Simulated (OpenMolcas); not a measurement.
**triplet LiCl: a chain of runs**

Wanted: the energy (UHF/STO-3G), then a single-point energy (CASSCF(2,2)/STO-3G), then a single-point energy (CASPT2(2,2)/STO-3G), then the energy (SC-NEVPT2(2,2)/STO-3G), then the energy (MRCI(2,2)/STO-3G) of triplet LiCl. 

The calculation is run with OpenMolcas 26.06.

**What is known from experiment.**

The values below are compiled in reference works and serve as a general check on a calculation, not as a fine test. They refer to the isolated molecule, not to the rock-salt crystal or to the dimer that is also present in the vapour.

The structure of the X ¹Σ⁺ ground state is known from molecular spectroscopy, with an equilibrium bond length r_e of 2.021 Å and a rotational constant B_e of 0.7065 cm⁻¹ [1]. A second compilation gives the equilibrium distance as 2.02 Å [6]. The rotational constant depends on the isotopic masses, and together with r_e it fits ⁷Li³⁵Cl.

The harmonic wavenumber ω_e of the same state is 643.3 cm⁻¹ [1]. A gas-phase Li–Cl stretch compiled from vibrational spectroscopy is put at 643 cm⁻¹ [8], which is the same number after rounding.

The electric dipole moment is listed as 7.09 D [6], 7.13 D [7] and 23.80 × 10⁻³⁰ C m [2], the last being equivalent to about 7.1 D. The two values in debye differ by 0.04 D.

For the bond energy, the compiled values are 469 kJ/mol, described as D_e for dissociation to neutral atoms [2], 464 kJ/mol [3] and 112 kcal/mol [4]. The two values in kJ/mol differ by 5 kJ/mol, and the third, once converted, lies close to the higher of them.

The first ionisation energy of the monomer is 9.57 eV [5].

One value is doubtful as labelled: a stretch of 641 cm⁻¹, described as the fundamental [2]. Anharmonicity places the fundamental of LiCl roughly 9 cm⁻¹ below ω_e, whereas this value is only about 2 cm⁻¹ below, so it is probably a harmonic constant.

Sources

[1] a printed reference work, on spectroscopic constants of diatomic molecules
[2] a printed reference work, on ionic bonding in gas-phase alkali halide molecules
[3] a printed reference work, on melting points, boiling points and bond dissociation energies
[4] a printed reference work, on polar covalence and bond energies of gaseous halides
[5] a printed reference work, on gas-phase ionization energies and ion thermochemistry of chlorine compounds
[6] a printed reference work, on thermodynamic properties and molecular dipole moments tables
[7] a printed reference work, on bond lengths and dipole moments of small molecules
[8] a printed reference work, on vibrational frequencies versus valence and coordination number

The runs below aren't set against these values.

## Step 1: The structure to begin with

LiCl has 2 atoms, charge 0, and is taken as a triplet. As SMILES of the parent species, `[Li][Cl]`. The shape comes from GFN2-xTB, which is rough for such elements, and wasn't checked as a minimum. That shape belongs to the parent species and isn't relaxed for this state.

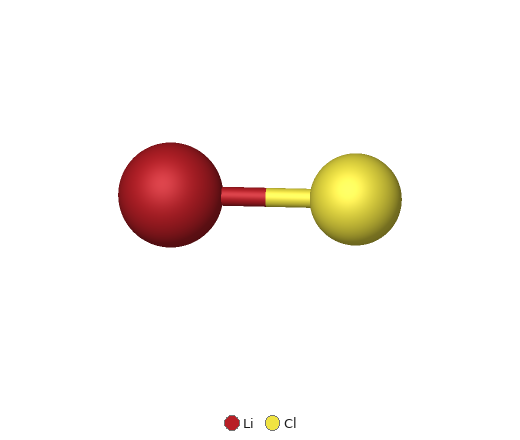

The structure, seen from a chosen angle (lithium red, chlorine yellow).

## Step 2: A single-point energy at UHF/STO-3G (run 1)

Input file struct.xyz:

```xyz
2

Li     0.832750    -0.297430     0.418580
Cl    -0.832750     0.297430    -0.418580
```

Input file step1.inp:

```
* ClLi Hartree-Fock

&GATEWAY
 BASLIB
 $CurrDir
 COORD
 struct.xyz
 BASIS
 STO-3G
 GROUP
 NoSym

&SEWARD

&SCF
 UHF
 SPIN
 3
 SCRAMBLE
 0.25
 PRORBITALS
 1 1
```

The basis set STO-3G is read from a file made from the Basis Set Exchange's data (not shown).

Started as:

```
$ export MOLCAS_MEM=1860
$ pymolcas step1.inp > step1.log
```

Log:

```text
--- Start Module: gateway ---
[...]
--- Stop Module: gateway /rc=_RC_ALL_IS_WELL_ ---
--- Start Module: seward ---
[...]
      Basis functions           14
--- Stop Module: seward /rc=_RC_ALL_IS_WELL_ ---
--- Start Module: scf ---
[...]
       Convergence after  18 Iterations
[...]
::    Total SCF energy                               -461.8501133294
[...]
      Total spin, S                                     1.0001171925
[...]
      Total electronic charge=   20.000000
      Total            charge=   -0.000000
[...]
      Dipole Moment (debye):
      Origin of the operator (angstrom)=   -0.5544    0.1980   -0.2787
                   X= -3.6315E+00               Y=  1.2976E+00               Z= -1.8251E+00           Total=  4.2665E+00
      Quadrupole Moment (debye*angstrom):
[...]
--- Stop Module: scf /rc=_RC_ALL_IS_WELL_ ---
[...]
```

It took 2.1 s on 1 thread of Arm Neoverse V1, shared host; peak memory 0.37 GiB.

## Step 3: The energy at CASSCF(2,2)/STO-3G (run 2)

struct.xyz is that of step 2.

Input file step2.inp:

```
&GATEWAY
BasLib=$CurrDir
Coord=struct.xyz
Basis=STO-3G
Group=NoSym
&SEWARD
&RASSCF
FileOrb=$CurrDir/step1.UnaOrb
Spin=3
Nactel=2 0 0
Inactive=9
Ras2=2
OrbListing=Nothing
OrbAppear=Compact
```

The basis set STO-3G is read from a file made from the Basis Set Exchange's data (not shown).

Started as:

```
$ export MOLCAS_MEM=1860
$ pymolcas step2.inp > step2.log
```

Log:

```text
--- Start Module: gateway ---
[...]
--- Stop Module: gateway /rc=_RC_ALL_IS_WELL_ ---
--- Start Module: seward ---
[...]
      Basis functions           14
--- Stop Module: seward /rc=_RC_ALL_IS_WELL_ ---
--- Start Module: rasscf ---
[...]
      Number of active orbitals                  2
[...]
      Spin quantum number                      1.0
[...]
      Active orbitals                            2
[...]
      Number of CSFs                             1
[...]
      Number of root(s) required                 1
[...]
      Convergence after  5 iterations
[...]
      printout of CI-coefficients larger than  0.05 for root  1
      energy=    -461.849955
      conf/sym  11     Coeff  Weight
             1  uu   1.00000 1.00000
      Natural orbitals and occupation numbers for root  1
      sym 1:   1.000000   1.000000
      ************************************************************************************************************************
      *                                                    Final results                                                     *
[...]
::    RASSCF root number  1 Total energy:   -461.84995482
[...]
      Total electronic charge=   20.000000
      Total            charge=   -0.000000
[...]
      Dipole Moment (debye):
      Origin of the operator (angstrom)=   -0.5544    0.1980   -0.2787
                   X= -3.6325E+00               Y=  1.2978E+00               Z= -1.8258E+00           Total=  4.2676E+00
      Quadrupole Moment (debye*angstrom):
[...]
--- Stop Module: rasscf /rc=_RC_ALL_IS_WELL_ ---
[...]
```

Wall time 1.8 s (1 thread of Arm Neoverse V1, shared host); peak memory 0.37 GiB.

## Step 4: A single-point energy at CASPT2(2,2)/STO-3G (run 3)

struct.xyz is that of step 3.

Input file step3.inp:

```
&GATEWAY
BASLIB=$CurrDir
COORD=struct.xyz
BASIS=STO-3G
GROUP=NoSym
&SEWARD
&RASSCF
FILEORB=$CurrDir/step2.RasOrb
SPIN=3
NACTEL=2 0 0
INACTIVE=9
RAS2=2
ORBLISTING=Nothing
ORBAPPEAR=Compact
&CASPT2
IMAGINARY=0.1
FROZEN=5
```

The basis set STO-3G is read from a file made from the Basis Set Exchange's data (not shown).

Started as:

```
$ export MOLCAS_MEM=1860
$ pymolcas step3.inp > step3.log
```

Log:

```text
--- Start Module: gateway ---
[...]
--- Stop Module: gateway /rc=_RC_ALL_IS_WELL_ ---
[...]
      Basis functions           14
[...]
--- Start Module: rasscf ---
[...]
      Number of active orbitals                  2
[...]
      Spin quantum number                      1.0
[...]
      Active orbitals                            2
[...]
      Number of CSFs                             1
[...]
      Number of root(s) required                 1
[...]
      Convergence after  4 iterations
[...]
      printout of CI-coefficients larger than  0.05 for root  1
      energy=    -461.849955
      conf/sym  11     Coeff  Weight
             1  uu   1.00000 1.00000
      Natural orbitals and occupation numbers for root  1
      sym 1:   1.000000   1.000000
      ************************************************************************************************************************
      *                                                    Final results                                                     *
[...]
::    RASSCF root number  1 Total energy:   -461.84995482
[...]
      Total electronic charge=   20.000000
      Total            charge=   -0.000000
[...]
      Dipole Moment (debye):
      Origin of the operator (angstrom)=   -0.5544    0.1980   -0.2787
                   X= -3.6326E+00               Y=  1.2976E+00               Z= -1.8259E+00           Total=  4.2677E+00
      Quadrupole Moment (debye*angstrom):
[...]
--- Stop Module: rasscf /rc=_RC_ALL_IS_WELL_ ---
--- Start Module: caspt2 ---
[...]
      E2 (Variational):          -0.0030790551
      Total energy:            -461.8530338784
[...]
      Reference weight:           0.99811
[...]
::    CASPT2 Root  1     Total energy:   -461.85303388
[...]
--- Stop Module: caspt2 /rc=_RC_ALL_IS_WELL_ ---
[...]
```

It took 1.8 s on 1 thread of Arm Neoverse V1, shared host; peak memory 0.37 GiB.

## Step 5: A single-point energy at SC-NEVPT2(2,2)/STO-3G (run 4)

struct.xyz is that of step 4.

Input file step4.inp:

```
>>> EXPORT MOLCAS_PRINT=2
&gateway
baslib=$CurrDir
coord=struct.xyz
basis=STO-3G
group=NoSym
&seward
&rasscf
fileorb=$CurrDir/step2.RasOrb
spin=3
nactel=2 0 0
inactive=9
ras2=2
orblisting=Nothing
orbappear=Compact
&caspt2
sc-nevpt2
frozen=5
```

The basis set STO-3G is read from a file made from the Basis Set Exchange's data (not shown).

Started as:

```
$ export MOLCAS_MEM=1860
$ pymolcas step4.inp > step4.log
```

Log:

```text
--- Start Module: gateway ---

                                              &GATEWAY

                       available to each process: 1.9 GB of memory, 1 thread

 Basis Set     1 Label: LI.STO-3G
 Basis set is read from library:.
 basistype.tbl is not found

 Basis Set     2 Label: CL.STO-3G
 Basis set is read from library:.
 basistype.tbl is not found

++    Symmetry information:
      ---------------------

                    Character Table for C1

[... 178 lines left out ...]
      Note: transformation to natural orbitals
[... 7 lines left out ...]
      Natural orbitals and occupation numbers for root  1
[... 20 lines left out ...]
      Final state energy(ies):
[... 60 lines left out ...]
      Natural orbitals for root   1 are written to the RASORB.1 file
[... 75 lines left out ...]
 Compute H0 matrices for state    1
[... 14 lines left out ...]
--- Stop Module: caspt2 /rc=-6 ---

.########################.
.# Non-zero return code #.
.########################.

    Timing: Wall=1.50 User=1.11 System=0.39
```

Run time: 1.8 s. Hardware: 1 thread of Arm Neoverse V1, shared host; peak memory 0.37 GiB.

The program stopped with an error.

## Step 6: The energy at MRCI(2,2)/STO-3G (run 5)

struct.xyz is that of step 5.

Input file step5.inp:

```
* ClLi MRCI
>>> EXPORT MOLCAS_PRINT=2

&GATEWAY
  BasLib=$CurrDir
  Coord=struct.xyz
  Basis=STO-3G
  Group=NoSym

&SEWARD

&RASSCF
  FileOrb=$CurrDir/step2.RasOrb
  Spin=3
  Nactel=2 0 0
  Inactive=9
  Ras2=2
  OrbListing=Nothing
  OrbAppear=Compact

&MOTRA
  LumOrb
  Frozen=5

&GUGA
  Electrons=10
  Spin=3
  Inactive=4
  Active=2
  CIAll=1

&MRCI
  SDCI
```

The basis set STO-3G is read from a file made from the Basis Set Exchange's data (not shown).

Started as:

```
$ export MOLCAS_MEM=1860
$ pymolcas step5.inp > step5.log
```

Log:

```text
--- Start Module: gateway ---
[...]
--- Stop Module: gateway /rc=_RC_ALL_IS_WELL_ ---
[...]
      Basis functions           14
[...]
      Number of active orbitals                  2
[...]
      Spin quantum number                      1.0
[...]
      Active orbitals                            2
[...]
      Number of CSFs                             1
[...]
      Number of root(s) required                 1
[...]
      Convergence after  4 iterations
[...]
      printout of CI-coefficients larger than  0.05 for root  1
      energy=    -461.849955
      conf/sym  11     Coeff  Weight
             1  uu   1.00000 1.00000
      Natural orbitals and occupation numbers for root  1
      sym 1:   1.000000   1.000000
      ************************************************************************************************************************
      *                                                    Final results                                                     *
[...]
::    RASSCF root number  1 Total energy:   -461.84995482
[...]
      Dipole Moment (debye):
      Origin of the operator (angstrom)=   -0.5544    0.1980   -0.2787
                   X= -3.6326E+00               Y=  1.2976E+00               Z= -1.8259E+00           Total=  4.2677E+00
      Quadrupole Moment (debye*angstrom):
[...]
--- Start Module: guga ---
[...]
--- Stop Module: guga /rc=_RC_ALL_IS_WELL_ ---
--- Start Module: mrci ---
[...]
       (But an ACPF correction will be computed)
       USE THE DEFAULT ACPF G-VALUE GFAC=  0.20000000000000001
[...]
                      CI ENERGY:  -461.85433687
[...]
                ACPF CORRECTION:    -0.00002434
[...]
      Total electronic charge=   20.000000
      Total            charge=   -0.000000
[...]
     ACPF CORRECTION:     -0.00002434
[...]
  CI State   1     Total energy:   -461.85433687     QDav:     -0.00003046     QACPF:     -0.00002434
[...]
```

Run time: 1.9 s. Hardware: 1 thread of Arm Neoverse V1, shared host; peak memory 0.37 GiB.

## Step 7: Outcome

| quantity | value |
| --- | --- |
| run 1, UHF/STO-3G: total energy | -461.85011 Eh |
| run 1, UHF/STO-3G: dipole moment | 4.27 D |
| run 1, UHF/STO-3G: HOMO energy (highest over α and β) | -3.98 eV |
| run 1, UHF/STO-3G: LUMO energy (lowest over α and β) | -1.50 eV |
| run 1, UHF/STO-3G: ⟨S²⟩ | 2.000 |
| run 2, CASSCF(2,2)/STO-3G: total energy | -461.84995 Eh |
| run 2, CASSCF(2,2)/STO-3G: dipole moment (CASSCF density) | 4.27 D |
| run 3, CASPT2(2,2)/STO-3G: total energy | -461.85303 Eh |
| run 3, CASPT2(2,2)/STO-3G: dipole moment (CASSCF density) | 4.27 D |
| run 5, MRCI(2,2)/STO-3G: total energy | -461.85434 Eh |
| run 5, MRCI(2,2)/STO-3G: dipole moment (CASSCF density) | 4.27 D |
| run 4, SC-NEVPT2(2,2)/STO-3G | no result (crashed) |

What this shows: 1 of the 5 runs did not end normally.
